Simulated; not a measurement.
**64-atom supercell of zincblende InP**

Aim: the perfect cell at several levels of theory (PBEsol, HSE06 and r²SCAN), as the reference that defects and stacks are counted from.

Program: an electronic-structure code, PAW, plane waves. These are calculated values, not measurements.

**What was measured.**

A printed reference work, data compilation reports, for a bulk crystal of In32P32 at 1.6 K: band gap 1.4236 eV (direct).

The runs below are set against these values where they give the same quantity.

## 1. The starting cell

64 atoms (32 In, 32 P); a = 11.756 Å, b = 11.756 Å, c = 11.756 Å, α = 90.00°, β = 90.00°, γ = 90.00°.

Plan of the steps: (2) PBEsol cell relaxation at the single k point (½, ½, ½), on 1 × data-centre GPU with 8 threads; (3) HSE06 single point at the Γ point alone, on 1 × data-centre GPU with 8 threads; (4) r²SCAN single point at the Γ point alone, on 1 × data-centre GPU with 8 threads.

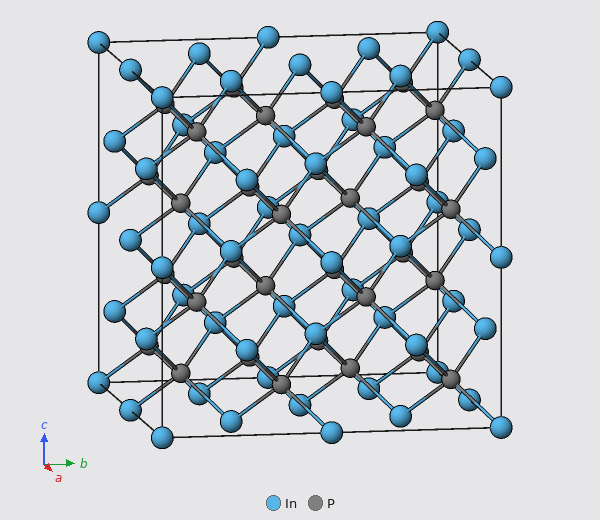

The starting cell, seen slightly off an axis (indium blue, phosphorus grey). Atoms on faces are repeated.

## 2. Relaxing cell and atoms with PBEsol

Input file in.yaml:

```yaml
crystal:
  lattice:
    - [11.756020, 0.000000, 0.000000]
    - [0.000000, 11.756020, 0.000000]
    - [0.000000, 0.000000, 11.756020]
  atoms:
    - { symbol: In, position: [0.000000, 0.000000, 0.000000] }
    - { symbol: In, position: [0.000000, 0.000000, 0.500000] }
    - { symbol: In, position: [0.000000, 0.500000, 0.000000] }
    - { symbol: In, position: [0.000000, 0.500000, 0.500000] }
    - { symbol: In, position: [0.500000, 0.000000, 0.000000] }
    - { symbol: In, position: [0.500000, 0.000000, 0.500000] }
    - { symbol: In, position: [0.500000, 0.500000, 0.000000] }
    - { symbol: In, position: [0.500000, 0.500000, 0.500000] }
    - { symbol: In, position: [0.250000, 0.250000, 0.000000] }
    - { symbol: In, position: [0.250000, 0.250000, 0.500000] }
    - { symbol: In, position: [0.250000, 0.750000, 0.000000] }
    - { symbol: In, position: [0.250000, 0.750000, 0.500000] }
    - { symbol: In, position: [0.750000, 0.250000, 0.000000] }
    - { symbol: In, position: [0.750000, 0.250000, 0.500000] }
    - { symbol: In, position: [0.750000, 0.750000, 0.000000] }
    - { symbol: In, position: [0.750000, 0.750000, 0.500000] }
    - { symbol: In, position: [0.250000, 0.000000, 0.250000] }
    - { symbol: In, position: [0.250000, 0.000000, 0.750000] }
    - { symbol: In, position: [0.250000, 0.500000, 0.250000] }
    - { symbol: In, position: [0.250000, 0.500000, 0.750000] }
    - { symbol: In, position: [0.750000, 0.000000, 0.250000] }
    - { symbol: In, position: [0.750000, 0.000000, 0.750000] }
    - { symbol: In, position: [0.750000, 0.500000, 0.250000] }
    - { symbol: In, position: [0.750000, 0.500000, 0.750000] }
    - { symbol: In, position: [0.000000, 0.250000, 0.250000] }
    - { symbol: In, position: [0.000000, 0.250000, 0.750000] }
    - { symbol: In, position: [0.000000, 0.750000, 0.250000] }
    - { symbol: In, position: [0.000000, 0.750000, 0.750000] }
    - { symbol: In, position: [0.500000, 0.250000, 0.250000] }
    - { symbol: In, position: [0.500000, 0.250000, 0.750000] }
    - { symbol: In, position: [0.500000, 0.750000, 0.250000] }
    - { symbol: In, position: [0.500000, 0.750000, 0.750000] }
    - { symbol: P, position: [0.125000, 0.125000, 0.125000] }
    - { symbol: P, position: [0.125000, 0.125000, 0.625000] }
    - { symbol: P, position: [0.125000, 0.625000, 0.125000] }
    - { symbol: P, position: [0.125000, 0.625000, 0.625000] }
    - { symbol: P, position: [0.625000, 0.125000, 0.125000] }
    - { symbol: P, position: [0.625000, 0.125000, 0.625000] }
    - { symbol: P, position: [0.625000, 0.625000, 0.125000] }
    - { symbol: P, position: [0.625000, 0.625000, 0.625000] }
    - { symbol: P, position: [0.375000, 0.375000, 0.125000] }
    - { symbol: P, position: [0.375000, 0.375000, 0.625000] }
    - { symbol: P, position: [0.375000, 0.875000, 0.125000] }
    - { symbol: P, position: [0.375000, 0.875000, 0.625000] }
    - { symbol: P, position: [0.875000, 0.375000, 0.125000] }
    - { symbol: P, position: [0.875000, 0.375000, 0.625000] }
    - { symbol: P, position: [0.875000, 0.875000, 0.125000] }
    - { symbol: P, position: [0.875000, 0.875000, 0.625000] }
    - { symbol: P, position: [0.375000, 0.125000, 0.375000] }
    - { symbol: P, position: [0.375000, 0.125000, 0.875000] }
    - { symbol: P, position: [0.375000, 0.625000, 0.375000] }
    - { symbol: P, position: [0.375000, 0.625000, 0.875000] }
    - { symbol: P, position: [0.875000, 0.125000, 0.375000] }
    - { symbol: P, position: [0.875000, 0.125000, 0.875000] }
    - { symbol: P, position: [0.875000, 0.625000, 0.375000] }
    - { symbol: P, position: [0.875000, 0.625000, 0.875000] }
    - { symbol: P, position: [0.125000, 0.375000, 0.375000] }
    - { symbol: P, position: [0.125000, 0.375000, 0.875000] }
    - { symbol: P, position: [0.125000, 0.875000, 0.375000] }
    - { symbol: P, position: [0.125000, 0.875000, 0.875000] }
    - { symbol: P, position: [0.625000, 0.375000, 0.375000] }
    - { symbol: P, position: [0.625000, 0.375000, 0.875000] }
    - { symbol: P, position: [0.625000, 0.875000, 0.375000] }
    - { symbol: P, position: [0.625000, 0.875000, 0.875000] }
kpoints:
  mp_grid: { grid: [1, 1, 1], shift: [0.5, 0.5, 0.5] }
hamiltonian:
  xc: pbesol
scf:
  occupations: { method: fermi_dirac, width: 0.01 }
relax:
  f_tol: 0.03
  max_steps: 80
  escape_saddle: false
  adjacent_minimum: "off"
  cell: { fix: [shape] }
output:
  forces: true
  eigenvalues: true
  populations: true
```

Output:

```text
Pseudopotentials: kind: paw
Functional definition: PBEsol
  exchange = pbesol_x
  correlation = pbesol_c
Crystal: 64 atoms, lattice volume = 1624.729 Å³
Basis set: ecut = 420 eV, 31559 PW (Γ), exchange–correlation on 160×160×160 points (8 copies of the dense FFT grid, shifted against one another)
Bands: 352, of which v1, the nominal top of the filled ones, is band 288 counted from 1 (287 counted from 0)
Symmetry: 768 space group operations
Space group: F-43m (ITA 216), of the structure as read, at distance tolerance 1.2e-4 Å
k-points: 1
Non-local potential: In, projectors of the file, l = 0: 2, l = 1: 2, l = 2: 2, l = 3: 2
Non-local potential: P, projectors of the file, l = 0: 2, l = 1: 2, l = 2: 2
PAW form: soft (Blöchl's): semilocal exchange-correlation on the pseudo side does not see the compensation charge
PAW frozen core: In, regenerated for the run's functional, and the local potential with it (the file was generated under x = pbe(κ = 0.804, μ = 0.2195149727645171), c = pbe(β = 0.06672455060314922))
PAW frozen core: P, regenerated for the run's functional, and the local potential with it (the file was generated under x = pbe(κ = 0.804, μ = 0.2195149727645171), c = pbe(β = 0.06672455060314922))
PAW one-centre angular grid: In, 590 points (default); XC on 64 Gauss nodes
PAW one-centre angular grid: P, 110 points (default); XC on 64 Gauss nodes
Initial density: superposition of atomic densities (neutral atoms: chi_scale 0, normalization atom), corrected by the library's trained network
Initial wavefunctions: pseudopotential atomic-orbital guess
Functional: x = pbesol(κ = 0.804, μ = 0.12345679012345678), c = pbesol(β = 0.046)
SCF iter   1: F=—  HF=-200504.508847 eV  |F-HF|=—  |Δ(HF+E_count)|=         —  Δρ=4.14e-3  dr2=3.92e-1  ethr=1.77e-3  ⟨swp⟩=8.0  Hψ=1360  notcnv=0  defer=32
preconditioner: auto → Resta (q_TF=auto, 2.295 Å⁻¹)  ε∞=3.8  [insulator: Δε(μ)=2.190 eV  Ē_g=13.177 eV  σ=0.010 eV  W_gap=1.00  n_scr=340 (ndim 8)  ℏωp=22.1 eV  f_vac=0.023  D(μ)=0.00/eV (n_scr^D=0)  ε∞_Penn≈3.8]
SCF iter   2: F=—  HF=-200504.395495 eV  |F-HF|=—  |Δ(HF+E_count)|=   1.13e-1  Δρ=1.65e-3  dr2=7.11e-2  ethr=6.81e-5  ⟨swp⟩=3.0  Hψ=760  notcnv=0  defer=56
SCF iter   3: F=—  HF=-200504.379206 eV  |F-HF|=—  |Δ(HF+E_count)|=   1.63e-2  Δρ=3.20e-4  dr2=2.23e-3  ethr=1.23e-5  ⟨swp⟩=3.0  Hψ=432  notcnv=0  defer=56
SCF iter   4: F=—  HF=-200504.381919 eV  |F-HF|=—  |Δ(HF+E_count)|=   2.71e-3  Δρ=8.32e-5  dr2=1.89e-4  ethr=3.87e-7  ⟨swp⟩=2.0  Hψ=424  notcnv=0  defer=56
SCF iter   5: F=—  HF=-200504.378168 eV  |F-HF|=—  |Δ(HF+E_count)|=   3.75e-3  Δρ=1.99e-5  dr2=7.38e-6  ethr=3.28e-8  ⟨swp⟩=3.0  Hψ=712  notcnv=0  defer=56
SCF iter   6: F=—  HF=-200504.379432 eV  |F-HF|=—  |Δ(HF+E_count)|=   1.26e-3  Δρ=2.25e-6  dr2=8.94e-8  ethr=1.74e-11  ⟨swp⟩=13.0  Hψ=2023  notcnv=0
SCF iter   7: F=-200504.379432 eV  HF=-200504.379432 eV  |F-HF|=2.56e-9  |Δ(HF+E_count)|=   2.50e-7  Δρ=4.25e-7  dr2=4.73e-9  ethr=1.55e-11  ⟨swp⟩=3.0  Hψ=1115  notcnv=0
SCF 1 converged in 7 iterations: F = -200504.379432 eV  dr2 = 4.73e-9
relax step   1: F+E_penalty+E_count = -200504.37943202 eV  Δ(F+E_penalty+E_count) = +0.000e0 eV  max|allowed force component| = 6.109e-25 eV/Å  Δτ_max = 0.0000 Å  P = +0.247 GPa  Ω = 1624.729 Å³  fix = [alpha, beta, gamma, b/a, c/a]  (7 SCF iters, dr2 threshold 1.00e-7 eV, accepted)
[... 12 lines left out ...]
relax step   2: F+E_penalty+E_count = -200504.38142833 eV  Δ(F+E_penalty+E_count) = -1.996e-3 eV  max|allowed force component| = 9.335e-24 eV/Å  Δτ_max = 0.0000 Å  P = -0.096 GPa  Ω = 1633.119 Å³  energy of the carried Pulay correction = -1.912e-3 eV  fix = [alpha, beta, gamma, b/a, c/a]  (5 SCF iters, dr2 threshold 1.53e-7 eV, accepted)
[... 10 lines left out ...]
relax step   3: F+E_penalty+E_count = -200504.38267968 eV  Δ(F+E_penalty+E_count) = -1.251e-3 eV  max|allowed force component| = 3.750e-24 eV/Å  Δτ_max = 0.0000 Å  P = -0.001 GPa  Ω = 1630.758 Å³  energy of the carried Pulay correction = -1.375e-3 eV  fix = [alpha, beta, gamma, b/a, c/a]  (5 SCF iters, dr2 threshold 2.32e-8 eV, accepted)
[... 8 lines left out ...]
relax step   4: F+E_penalty+E_count = -200504.38589441 eV  Δ(F+E_penalty+E_count) = -3.215e-3 eV  max|allowed force component| = 6.200e-25 eV/Å  Δτ_max = 0.0000 Å  P = -0.002 GPa  Ω = 1630.758 Å³  fix = [alpha, beta, gamma, b/a, c/a]  stress off target by 1.52e-3 GPa on what of the cell is left free  SCF on the basis re-selected at this cell (its energy is not comparable with the rows above)  (4 S [...]
SCF converged after 4 iterations
Free energy (F): -200504.385894 eV
Harris-Foulkes:  -200504.385894 eV  (|F-HF|=4.66e-10)
Internal energy: -200504.385894 eV  (E = F + TS)
E sigma→0 (E₀):  -200504.385894 eV
Fermi energy:    7.329714 eV
--- Per-component energies (eV) ---
  E_band       = -1786.595296
  E_kinetic    = 10037.263627
  E_local      = -45025.101191  (includes V_loc(G=0)·N_el)
  E_nonlocal   = 12889.563387
  E_hartree    = 17709.697186
  E_xc         = -8768.375498
  E_vxc        = -5121.423511  (∫ρ·V_xc dr)
  E_paw        = -148454.892132  (= ΣΔE_a)
  E_vpaw       = -9986.292084  (= ΣTr[D̂ρ^β])
  E_aug_tail   = 0.000926  (compensation charges beyond the density's cutoff)
  E_ewald      = -38901.566154
  E_core_change = 9.023954  (= ΣΔE_core)
  E_smearing   = -0.000000  (= −TS)
  E_closure    = 0.000000  (closes the sum)
  Σ components = -200504.385894   (vs F -200504.385894, Δ=0.00e0)
--- Forces (eV/Å), atoms counted from 1 ---
  atom   1  In    -0.00000000    -0.00000000    -0.00000000
  atom   2  In    -0.00000000    -0.00000000    -0.00000000
  atom   3  In    -0.00000000    -0.00000000    -0.00000000
  atom   4  In     0.00000000    -0.00000000    -0.00000000
  atom   5  In    -0.00000000     0.00000000     0.00000000
  atom   6  In     0.00000000     0.00000000     0.00000000
  atom   7  In    -0.00000000     0.00000000     0.00000000
  atom   8  In     0.00000000     0.00000000     0.00000000
  atom   9  In    -0.00000000     0.00000000     0.00000000
  atom  10  In     0.00000000    -0.00000000     0.00000000
  atom  11  In     0.00000000    -0.00000000     0.00000000
  atom  12  In     0.00000000    -0.00000000     0.00000000
  atom  13  In    -0.00000000    -0.00000000    -0.00000000
  atom  14  In    -0.00000000    -0.00000000     0.00000000
  atom  15  In    -0.00000000    -0.00000000    -0.00000000
  atom  16  In     0.00000000    -0.00000000    -0.00000000
  atom  17  In     0.00000000    -0.00000000     0.00000000
  atom  18  In     0.00000000    -0.00000000     0.00000000
  atom  19  In     0.00000000    -0.00000000     0.00000000
  atom  20  In     0.00000000    -0.00000000    -0.00000000
  atom  21  In     0.00000000    -0.00000000    -0.00000000
  atom  22  In    -0.00000000    -0.00000000    -0.00000000
  atom  23  In    -0.00000000    -0.00000000     0.00000000
  atom  24  In    -0.00000000    -0.00000000    -0.00000000
  atom  25  In    -0.00000000    -0.00000000    -0.00000000
  atom  26  In     0.00000000    -0.00000000    -0.00000000
  atom  27  In    -0.00000000    -0.00000000    -0.00000000
  atom  28  In    -0.00000000    -0.00000000    -0.00000000
  atom  29  In    -0.00000000     0.00000000     0.00000000
  atom  30  In    -0.00000000     0.00000000     0.00000000
  atom  31  In     0.00000000     0.00000000     0.00000000
  atom  32  In    -0.00000000    -0.00000000     0.00000000
  atom  33  P      0.00000000     0.00000000    -0.00000000
  atom  34  P      0.00000000    -0.00000000    -0.00000000
  atom  35  P      0.00000000     0.00000000    -0.00000000
  atom  36  P      0.00000000    -0.00000000    -0.00000000
  atom  37  P     -0.00000000     0.00000000     0.00000000
  atom  38  P     -0.00000000     0.00000000    -0.00000000
  atom  39  P      0.00000000     0.00000000     0.00000000
  atom  40  P     -0.00000000     0.00000000     0.00000000
  atom  41  P     -0.00000000     0.00000000     0.00000000
  atom  42  P     -0.00000000    -0.00000000     0.00000000
  atom  43  P      0.00000000    -0.00000000     0.00000000
  atom  44  P      0.00000000     0.00000000    -0.00000000
  atom  45  P     -0.00000000     0.00000000    -0.00000000
  atom  46  P     -0.00000000     0.00000000    -0.00000000
  atom  47  P     -0.00000000     0.00000000    -0.00000000
  atom  48  P     -0.00000000     0.00000000     0.00000000
  atom  49  P      0.00000000     0.00000000     0.00000000
  atom  50  P      0.00000000     0.00000000    -0.00000000
  atom  51  P     -0.00000000     0.00000000    -0.00000000
  atom  52  P      0.00000000    -0.00000000    -0.00000000
  atom  53  P     -0.00000000     0.00000000    -0.00000000
  atom  54  P     -0.00000000     0.00000000    -0.00000000
  atom  55  P     -0.00000000     0.00000000    -0.00000000
  atom  56  P     -0.00000000     0.00000000    -0.00000000
  atom  57  P      0.00000000    -0.00000000    -0.00000000
  atom  58  P      0.00000000     0.00000000    -0.00000000
  atom  59  P      0.00000000    -0.00000000    -0.00000000
  atom  60  P      0.00000000     0.00000000     0.00000000
  atom  61  P     -0.00000000     0.00000000     0.00000000
  atom  62  P     -0.00000000    -0.00000000     0.00000000
  atom  63  P     -0.00000000     0.00000000    -0.00000000
  atom  64  P     -0.00000000    -0.00000000     0.00000000
  max |Σ_I F_I| component: 6.10e-24 eV/Å
--- Stress (GPa, compression-positive) ---
       -0.001524      -0.000000      -0.000000
       -0.000000      -0.001524      -0.000000
       -0.000000      -0.000000      -0.001524
  P = ⅓ Tr σ = -0.0015 GPa (-0.015 kbar)
--- Band table (eV) ---
  k-point 0: bands = [... 276 lower levels ..., "6.2215", "6.2215", "6.2215", "6.2215", "6.2215", "6.2215", "6.2215", "6.2215", "6.2215", "6.2215", "6.2215", "6.2215", "8.4310", "8.4310", "8.4310", "8.4310", "8.4310", "8.4310", "8.4310", "8.4310", "9.2064", "9.2064", "9.2064", "9.2064", ... 52 higher levels ...]
--- Relaxed structure (3 steps of the walk, 3 accepted, 1 SCFs on fresh bases) ---
  F+E_penalty+E_count = -200504.38589441 eV   max|allowed force component| = 6.200e-25 eV/Å   (the final SCF, on the basis selected at the relaxed cell)
  cell:  # Å, volume = 1630.7580 Å³
    - [11.770543099249611, 7.788476322254825e-98, 1.284258996238468e-97]
    - [7.788476322254825e-98, 11.770543099249611, -5.099805572512914e-98]
    - [1.284258996238468e-97, -5.099805572512914e-98, 11.770543099249611]
  atoms:
    - { symbol: In, position: [2.494538309214932e-35, -1.0739558310198997e-35, 3.741825326615148e-36] }
    - { symbol: In, position: [2.7995769556665195e-35, -7.902485278032284e-36, 0.5] }
[... 62 atoms left out; the next input holds them all, rounded ...]
--- Löwdin populations: 64 sites ---
  site symbol       q [e]
     0     In     12.7113
     1     In     12.7113
     2     In     12.7113
     3     In     12.7113
     4     In     12.7113
     5     In     12.7113
     6     In     12.7113
     7     In     12.7113
     8     In     12.7113
     9     In     12.7113
    10     In     12.7113
    11     In     12.7113
    12     In     12.7113
    13     In     12.7113
    14     In     12.7113
    15     In     12.7113
    16     In     12.7113
    17     In     12.7113
    18     In     12.7113
    19     In     12.7113
    20     In     12.7113
    21     In     12.7113
    22     In     12.7113
    23     In     12.7113
    24     In     12.7113
    25     In     12.7113
    26     In     12.7113
    27     In     12.7113
    28     In     12.7113
    29     In     12.7113
    30     In     12.7113
    31     In     12.7113
    32      P      5.2471
    33      P      5.2471
    34      P      5.2471
    35      P      5.2471
    36      P      5.2471
    37      P      5.2471
    38      P      5.2471
    39      P      5.2471
    40      P      5.2471
    41      P      5.2471
    42      P      5.2471
    43      P      5.2471
    44      P      5.2471
    45      P      5.2471
    46      P      5.2471
    47      P      5.2471
    48      P      5.2471
    49      P      5.2471
    50      P      5.2471
    51      P      5.2471
    52      P      5.2471
    53      P      5.2471
    54      P      5.2471
    55      P      5.2471
    56      P      5.2471
    57      P      5.2471
    58      P      5.2471
    59      P      5.2471
    60      P      5.2471
    61      P      5.2471
    62      P      5.2471
    63      P      5.2471
  spilling = 0.002312 (of n_electrons = 576.000000)
```

Run time: 6.4 s. Hardware: 1 × data-centre GPU with 8 threads, shared host; peak host memory 2.1 GiB.

Recorded steps of the relaxation (solves on a freshly chosen basis count as rows, and their energies jump a little):

```csv
accepted step,energy change (eV),largest force component (eV/Å),SCF cycles,pressure (GPa)
1,0.000,0.000,7,0.25
2,-0.002,0.000,5,-0.10
3,-0.003,0.000,5,0.00
4,-0.006,0.000,4,0.00
```

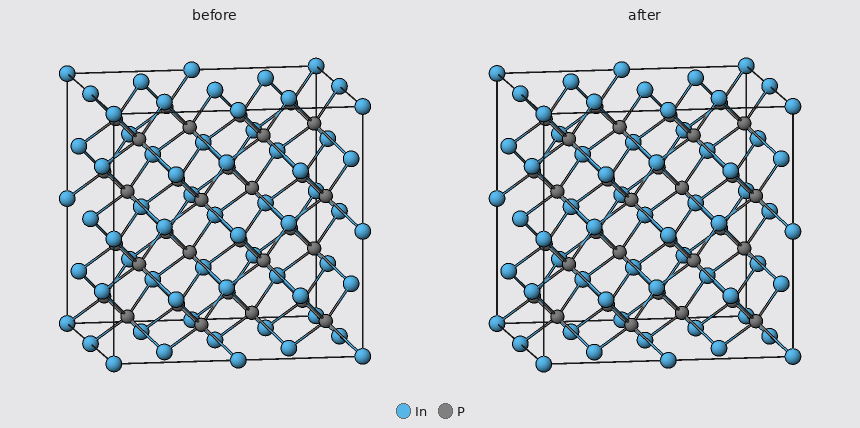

The cell before and after the relaxation.

|  | before | after | change |
| --- | --- | --- | --- |
| a (Å) | 11.756 | 11.771 | +0.12 % |
| b (Å) | 11.756 | 11.771 | +0.12 % |
| c (Å) | 11.756 | 11.771 | +0.12 % |
| volume (Å³/atom) | 25.386 | 25.481 | +0.37 % |

Bond lengths by pair after relaxation (within a distance cut, which drops stretched bonds):

```csv
pair,count,mean (Å),spread (Å),least,most
In–P,128,2.548,0.000,2.548,2.548
```

At the single k point (½, ½, ½) the filled levels end at 6.221 eV and the empty ones begin at 8.431 eV, a spacing of 2.21 eV.

(Part 1 of 3 ends here.)
